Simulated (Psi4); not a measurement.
# U-wB97X-V/cc-pVTZ run of PH (SMILES [PH])

Aim: the vertical ionisation energy of PH at U-wB97X-V/cc-pVTZ, from 2 runs. 

Program for the calculation: Psi4 1.11.

2 further runs of the same task are left out: 1 that didn't finish, 1 set aside as unsound or not needed.

**What is known from experiment.**

The values here are for the free PH radical in the gas phase and its deuterated form PD, all taken from reference works. For the X ³Σ⁻ ground state, an equilibrium P–H bond length of 1.422 Å is tabulated [2]. Rotational analysis of the emission bands of ³¹P²H gives r₀ = 1.429 Å in the same state and 1.461 Å in the excited A ³Π state [3], so the bond lengthens by 0.032 Å on excitation. The r₀ values are effective lengths for the lowest vibrational level and include zero-point motion, which makes them longer than the equilibrium length by roughly 0.01 Å.

The rotational constants B₀, from the electronic emission spectrum, are 8.412 cm⁻¹ (X ³Σ⁻) and 8.025 cm⁻¹ (A ³Π) for ³¹P¹H, and 4.363 and 4.175 cm⁻¹ for the same two states of ³¹P²H [3]. Deuteration nearly halves B₀ because it almost doubles the reduced mass, while the drop from X to A in both isotopologues reflects the longer bond of the excited state. These constants also refer to the lowest vibrational level, and so lie slightly below the equilibrium constants.

The harmonic frequency ωₑ of the ground state is tabulated as 2380 cm⁻¹ [2], but this is an old value, and later measurements give about 2365 cm⁻¹. The electron affinity of the neutral radical is 1.03 eV [1].

Sources

[1] a printed reference work, on molecular dipole moments, polarizabilities and electron affinities
[2] a printed reference work, on ab initio calculations of small molecule properties
[3] a printed reference work, on spectroscopic constants of diatomic molecules

This is context; the session makes no direct comparison.

## 1. The system as given

PH: 2 atoms, total charge 0, spin state triplet. As SMILES, `[PH]`. The shape is that of a PBE0-D4/def2-TZVP optimisation.

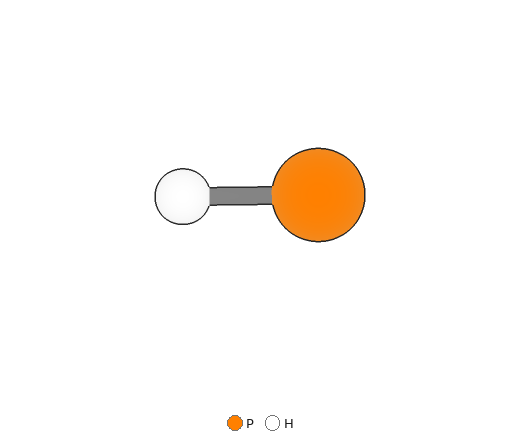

The structure, seen from a chosen angle (phosphorus orange, hydrogen white).

## 2. A single-point energy at U-wB97X-V/cc-pVTZ

Input file hp.dat:

```
memory 2200 mb

molecule {
  0 3
  P      0.000000     0.000000    -0.014610
  H      0.000000     0.000000     1.413680
  symmetry c1
  no_reorient
  no_com
}

set basis cc-pVTZ
set reference uks
set puream true
set e_convergence 1e-09
set d_convergence 1e-08
set scf_type pk
set dft_radial_points 99
set dft_spherical_points 590
set maxiter 100

energy_value, wavefunction = energy('wb97x-v', return_wfn=True)
print_variables()
```

Command:

```console
$ psi4 -n 1 hp.dat hp.out
```

hp.out (excerpt; [...] marks lines left out):

```text
[...]
  Running in c1 symmetry.
[...]
  Nuclear repulsion =    5.557455530774563
[...]
  Multiplicity = 3
[...]
  Nalpha       = 9
  Nbeta        = 7
[...]
    Number of basis functions: 48
[...]
   @UKS iter   1:  -341.81684979071525   -5.07417e-01   3.71829e-03 DIIS/ADIIS
[...]
   @UKS iter  10:  -341.82829430070848   -5.79803e-12   6.10569e-09 DIIS
[...]
   @S^2 Observed:                2.006110952E+00
[...]
    Orbital Energies [Eh]
    ---------------------
    Alpha Occupied:
       1A    -77.124403     2A     -6.684505     3A     -4.841808
       4A     -4.841808     5A     -4.834051     6A     -0.748181
       7A     -0.448322     8A     -0.351527     9A     -0.351527
    Alpha Virtual:
      10A      0.112909    11A      0.252910    12A      0.348796
      13A      0.348796    14A      0.356740    15A      0.356740
      16A      0.357618    17A      0.357618    18A      0.361247
      19A      0.475185    20A      0.658514    21A      0.910797
      22A      0.910797    23A      1.170060    24A      1.345266
      25A      1.345266    26A      1.348070    27A      1.348070
[...]
  @UKS Final Energy:  -341.82829430070848
   => Energetics <=
    Nuclear Repulsion Energy =              5.5574555307745630
    One-Electron Energy =                -483.2052082313046526
    Two-Electron Energy =                 153.3540360150516619
    DFT Exchange-Correlation Energy =     -17.6027562863029274
    Empirical Dispersion Energy =           0.0000000000000000
    VV10 Nonlocal Energy =                  0.0681786710728168
    Total Energy =                       -341.8282943007085350
[...]
 Multipole Moments:
 ------------------------------------------------------------------------------------
     Multipole            Electronic (a.u.)      Nuclear  (a.u.)        Total (a.u.)
 ------------------------------------------------------------------------------------
 L = 1.  Multiply by 2.5417464519 to convert [e a0] to [Debye]
 Dipole X            :          0.0000000            0.0000000            0.0000000
 Dipole Y            :          0.0000000            0.0000000            0.0000000
 Dipole Z            :         -2.0508299            2.2573345            0.2065047
 Magnitude           :                                                    0.2065047
[...]
```

It took 29 s on 1 thread of Intel Xeon at 2.50GHz (Skylake/Cascade Lake), shared host; peak memory 0.57 GiB.

## 3. The doublet cation at the same level

Input file hp.xyz:

```xyz
2
HP
P      0.000000     0.000000    -0.014610
H      0.000000     0.000000     1.413680
```

Input file run_ase.py:

```python
import numpy as np
from ase.calculators.psi4 import Psi4
from ase.io import read

atoms = read('hp.xyz')
calc = Psi4(atoms=atoms, method='wb97x-v', basis='cc-pVTZ', memory='2200MB', num_threads=1, charge=1, multiplicity=2, label='psi4-calc', reference='uks')
calc.psi4.set_options({'puream': True, 'e_convergence': 1e-09, 'd_convergence': 1e-08, 'scf_type': 'pk', 'dft_radial_points': 99, 'dft_spherical_points': 590, 'maxiter': 100})
atoms.calc = calc

print(f'energy: {atoms.get_potential_energy():.6f} eV')
```

Command:

```console
$ python run_ase.py
```

psi4-calc.dat (excerpt; [...] marks lines left out):

```text
[...]
  Running in c1 symmetry.
[...]
  Nuclear repulsion =    5.557455530774563
[...]
  Multiplicity = 2
[...]
  Nalpha       = 8
  Nbeta        = 7
[...]
    Number of basis functions: 48
[...]
   @UKS iter   1:  -341.43613700823158   -1.26704e-01   3.44620e-03 ADIIS/DIIS
[...]
   @UKS iter  10:  -341.45812271413905   -2.31921e-11   7.87607e-09 DIIS
[...]
   @S^2 Observed:                7.541538995E-01
[...]
    Orbital Energies [Eh]
    ---------------------
    Alpha Occupied:
       1A    -77.522549     2A     -7.073770     3A     -5.235717
       4A     -5.228647     5A     -5.219170     6A     -1.062221
       7A     -0.759148     8A     -0.669460
    Alpha Virtual:
       9A     -0.387510    10A     -0.146681    11A      0.008977
      12A      0.055381    13A      0.063450    14A      0.071983
      15A      0.075174    16A      0.105055    17A      0.105082
      18A      0.106670    19A      0.231961    20A      0.378658
      21A      0.633295    22A      0.637276    23A      0.889846
      24A      1.018009    25A      1.018086    26A      1.021663
[...]
  @UKS Final Energy:  -341.45812271413905
   => Energetics <=
    Nuclear Repulsion Energy =              5.5574555307745630
    One-Electron Energy =                -477.3397546643999476
    Two-Electron Energy =                 147.7236498698634932
    DFT Exchange-Correlation Energy =     -17.4646300594741355
    Empirical Dispersion Energy =           0.0000000000000000
    VV10 Nonlocal Energy =                  0.0651566090969468
    Total Energy =                       -341.4581227141390514
[...]
 Multipole Moments:
 ------------------------------------------------------------------------------------
     Multipole            Electronic (a.u.)      Nuclear  (a.u.)        Total (a.u.)
 ------------------------------------------------------------------------------------
 L = 1.  Multiply by 2.5417464519 to convert [e a0] to [Debye]
 Dipole X            :          0.0000000            0.0000000            0.0000000
 Dipole Y            :          0.0000000            0.0000000            0.0000000
 Dipole Z            :         -0.9662794            1.3381952            0.3719159
 Magnitude           :                                                    0.3719159
[...]
```

On the terminal:

```text
energy: -9291.548788 eV
```

Wall time 29 s (1 thread of Intel Xeon at 2.50GHz (Skylake/Cascade Lake), shared host); peak memory 0.6 GiB.

## 4. Summary of results

At U-wB97X-V/cc-pVTZ:

| quantity | value |
| --- | --- |
| triplet PH: total energy | -341.82829 Eh |
| triplet PH: dipole moment | 0.52 D |
| triplet PH: HOMO energy (highest over α and β) | -9.57 eV |
| triplet PH: LUMO energy (lowest over α and β) | -0.89 eV |
| triplet PH: ⟨S²⟩ | 2.006 |
| doublet cation: total energy | -341.45812 Eh |
| doublet cation: HOMO energy (highest over α and β) | -18.22 eV |
| doublet cation: LUMO energy (lowest over α and β) | -10.54 eV |
| doublet cation: ⟨S²⟩ | 0.754 |
| vertical ionisation energy (to the doublet cation) | 10.073 eV |

The vertical ionisation energy comes to 10.07 eV (972 kJ/mol).
